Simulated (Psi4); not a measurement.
# PH (SMILES [PH]): UB3LYP/cc-pVTZ (sweep point 5)

What is the vertical ionisation energy of PH at UB3LYP/cc-pVTZ (sweep point 5)? 

The results are computed with Psi4 1.11.

4 further runs of the same task are left out: 4 set aside as unsound or not needed.

**Experimental background.**

The values here are for the free PH radical in the gas phase and its deuterated form PD, all taken from reference works. For the X ³Σ⁻ ground state, an equilibrium P–H bond length of 1.422 Å is tabulated [2]. Rotational analysis of the emission bands of ³¹P²H gives r₀ = 1.429 Å in the same state and 1.461 Å in the excited A ³Π state [3], so the bond lengthens by 0.032 Å on excitation. The r₀ values are effective lengths for the lowest vibrational level and include zero-point motion, which makes them longer than the equilibrium length by roughly 0.01 Å.

The rotational constants B₀, from the electronic emission spectrum, are 8.412 cm⁻¹ (X ³Σ⁻) and 8.025 cm⁻¹ (A ³Π) for ³¹P¹H, and 4.363 and 4.175 cm⁻¹ for the same two states of ³¹P²H [3]. Deuteration nearly halves B₀ because it almost doubles the reduced mass, while the drop from X to A in both isotopologues reflects the longer bond of the excited state. These constants also refer to the lowest vibrational level, and so lie slightly below the equilibrium constants.

The harmonic frequency ωₑ of the ground state is tabulated as 2380 cm⁻¹ [2], but this is an old value, and later measurements give about 2365 cm⁻¹. The electron affinity of the neutral radical is 1.03 eV [1].

Sources

[1] a printed reference work, on molecular dipole moments, polarizabilities and electron affinities
[2] a printed reference work, on ab initio calculations of small molecule properties
[3] a printed reference work, on spectroscopic constants of diatomic molecules

This is context; the session makes no direct comparison.

### 1 The molecule

PH: 2 atoms, total charge 0, spin state triplet. As SMILES, `[PH]`. The coordinates come from a GFN2-xTB relaxation.

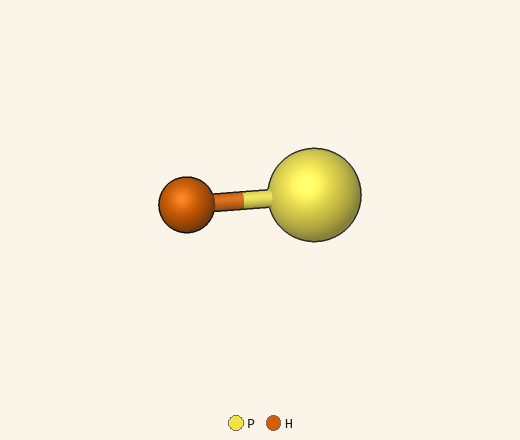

The structure, seen from a chosen angle (phosphorus yellow, hydrogen orange).

### 2 A single-point energy at UB3LYP/cc-pVTZ (sweep point 5)

The input, calc.inp:

```
memory 1600 mb

molecule m {
  0 3
  P      0.000000     0.000000     0.000000
  H      0.000000     0.000000     1.399070
  symmetry c1
}

set {
  basis cc-pVTZ
  reference uks
  puream true
  scf_type pk
  dft_radial_points 75
  dft_spherical_points 302
  maxiter 150
}

E, wfn = energy('b3lyp', return_wfn=True)
```

Started as:

```bash
$ psi4 -n 1 calc.inp calc.out
```

calc.out:

```text
[...]
  Running in c1 symmetry.
[...]
  Nuclear repulsion =    5.673524669995068
[...]
  Multiplicity = 3
[...]
  Nalpha       = 9
  Nbeta        = 7
[...]
    Number of basis functions: 48
[...]
   @UKS iter   1:  -341.88592405516738   -3.30586e-01   5.08799e-03 DIIS/ADIIS
[...]
   @UKS iter   7:  -341.90954219534035   -2.98055e-08   6.21755e-07 DIIS
[...]
   @S^2 Observed:                2.006087956E+00
[...]
    Orbital Energies [Eh]
    ---------------------
    Alpha Occupied:
       1A    -77.116241     2A     -6.577359     3A     -4.742751
       4A     -4.742751     5A     -4.734352     6A     -0.627198
       7A     -0.351641     8A     -0.256289     9A     -0.256289
    Alpha Virtual:
      10A      0.030754    11A      0.160752    12A      0.251648
      13A      0.251648    14A      0.257939    15A      0.257939
      16A      0.262624    17A      0.262624    18A      0.264897
      19A      0.384395    20A      0.559448    21A      0.808773
      22A      0.808773    23A      1.058823    24A      1.220243
      25A      1.220243    26A      1.221035    27A      1.221035
[...]
  @UKS Final Energy:  -341.90954219534035
   => Energetics <=
    Nuclear Repulsion Energy =              5.6735246699950679
    One-Electron Energy =                -483.4975566284547313
    Two-Electron Energy =                 154.8956027050397779
    DFT Exchange-Correlation Energy =     -18.9811129419205358
    Empirical Dispersion Energy =           0.0000000000000000
    VV10 Nonlocal Energy =                  0.0000000000000000
    Total Energy =                       -341.9095421953404070
[...]
 Multipole Moments:
 ------------------------------------------------------------------------------------
     Multipole            Electronic (a.u.)      Nuclear  (a.u.)        Total (a.u.)
 ------------------------------------------------------------------------------------
 L = 1.  Multiply by 2.5417464519 to convert [e a0] to [Debye]
 Dipole X            :          0.0000000            0.0000000            0.0000000
 Dipole Y            :          0.0000000            0.0000000            0.0000000
 Dipole Z            :         -1.1184810            1.3108184            0.1923373
 Magnitude           :                                                    0.1923373
[...]
```

It took 4.5 s on 1 thread of Intel Xeon Platinum 8488C (Sapphire Rapids), shared host; peak memory 0.46 GiB.

### 3 The doublet cation

The input, input.in:

```
memory 1600 mb

molecule system {
  1 2
  P      0.000000     0.000000     0.000000
  H      0.000000     0.000000     1.399070
  symmetry c1
}

set globals {
  reference uks
  puream true
  scf_type pk
  dft_radial_points 75
  dft_spherical_points 302
  maxiter 150
}

energy("b3lyp/cc-pVTZ")
```

Started as:

```bash
$ psi4 -n 1 input.in input.out
```

input.out:

```text
[...]
  Running in c1 symmetry.
[...]
  Nuclear repulsion =    5.673524669995068
[...]
  Multiplicity = 2
[...]
  Nalpha       = 8
  Nbeta        = 7
[...]
    Number of basis functions: 48
[...]
   @UKS iter   1:  -341.52620812999504    2.91301e-02   3.21049e-03 DIIS/ADIIS
[...]
   @UKS iter   6:  -341.53577487109010   -6.48882e-08   8.97627e-07 DIIS
[...]
   @S^2 Observed:                7.544033071E-01
[...]
    Orbital Energies [Eh]
    ---------------------
    Alpha Occupied:
       1A    -77.515909     2A     -6.967781     3A     -5.136485
       4A     -5.131483     5A     -5.121382     6A     -0.949119
       7A     -0.663359     8A     -0.573230
    Alpha Virtual:
       9A     -0.490039    10A     -0.235041    11A     -0.084603
      12A     -0.045583    13A     -0.039533    14A     -0.034240
      15A     -0.028590    16A      0.010677    17A      0.013994
      18A      0.018763    19A      0.147806    20A      0.280032
      21A      0.531507    22A      0.533101    23A      0.778293
      24A      0.893288    25A      0.896556    26A      0.897374
[...]
  @UKS Final Energy:  -341.53577487109010
   => Energetics <=
    Nuclear Repulsion Energy =              5.6735246699950679
    One-Electron Energy =                -477.6108417073749592
    Two-Electron Energy =                 149.1412539914796866
    DFT Exchange-Correlation Energy =     -18.7397118251898824
    Empirical Dispersion Energy =           0.0000000000000000
    VV10 Nonlocal Energy =                  0.0000000000000000
    Total Energy =                       -341.5357748710900978
[...]
 Multipole Moments:
 ------------------------------------------------------------------------------------
     Multipole            Electronic (a.u.)      Nuclear  (a.u.)        Total (a.u.)
 ------------------------------------------------------------------------------------
 L = 1.  Multiply by 2.5417464519 to convert [e a0] to [Debye]
 Dipole X            :          0.0000000            0.0000000            0.0000000
 Dipole Y            :         -0.0000000            0.0000000           -0.0000000
 Dipole Z            :         -0.9659619            1.3108184            0.3448565
 Magnitude           :                                                    0.3448565
[...]
```

Run time: 4.2 s. Hardware: 1 thread of Intel Xeon Platinum 8488C (Sapphire Rapids), shared host; peak memory 0.46 GiB.

### 4 Outcome

Level: UB3LYP/cc-pVTZ (sweep point 5).

| quantity | value |
| --- | --- |
| triplet PH: total energy | -341.90954 Eh |
| triplet PH: dipole moment | 0.49 D |
| triplet PH: HOMO energy (highest over α and β) | -6.97 eV |
| triplet PH: LUMO energy (lowest over α and β) | -3.30 eV |
| triplet PH: ⟨S²⟩ | 2.006 |
| doublet cation: total energy | -341.53577 Eh |
| doublet cation: HOMO energy (highest over α and β) | -15.60 eV |
| doublet cation: LUMO energy (lowest over α and β) | -13.33 eV |
| doublet cation: ⟨S²⟩ | 0.754 |
| vertical ionisation energy (to the doublet cation) | 10.171 eV |

The vertical ionisation energy comes to 10.17 eV (235 kcal/mol).
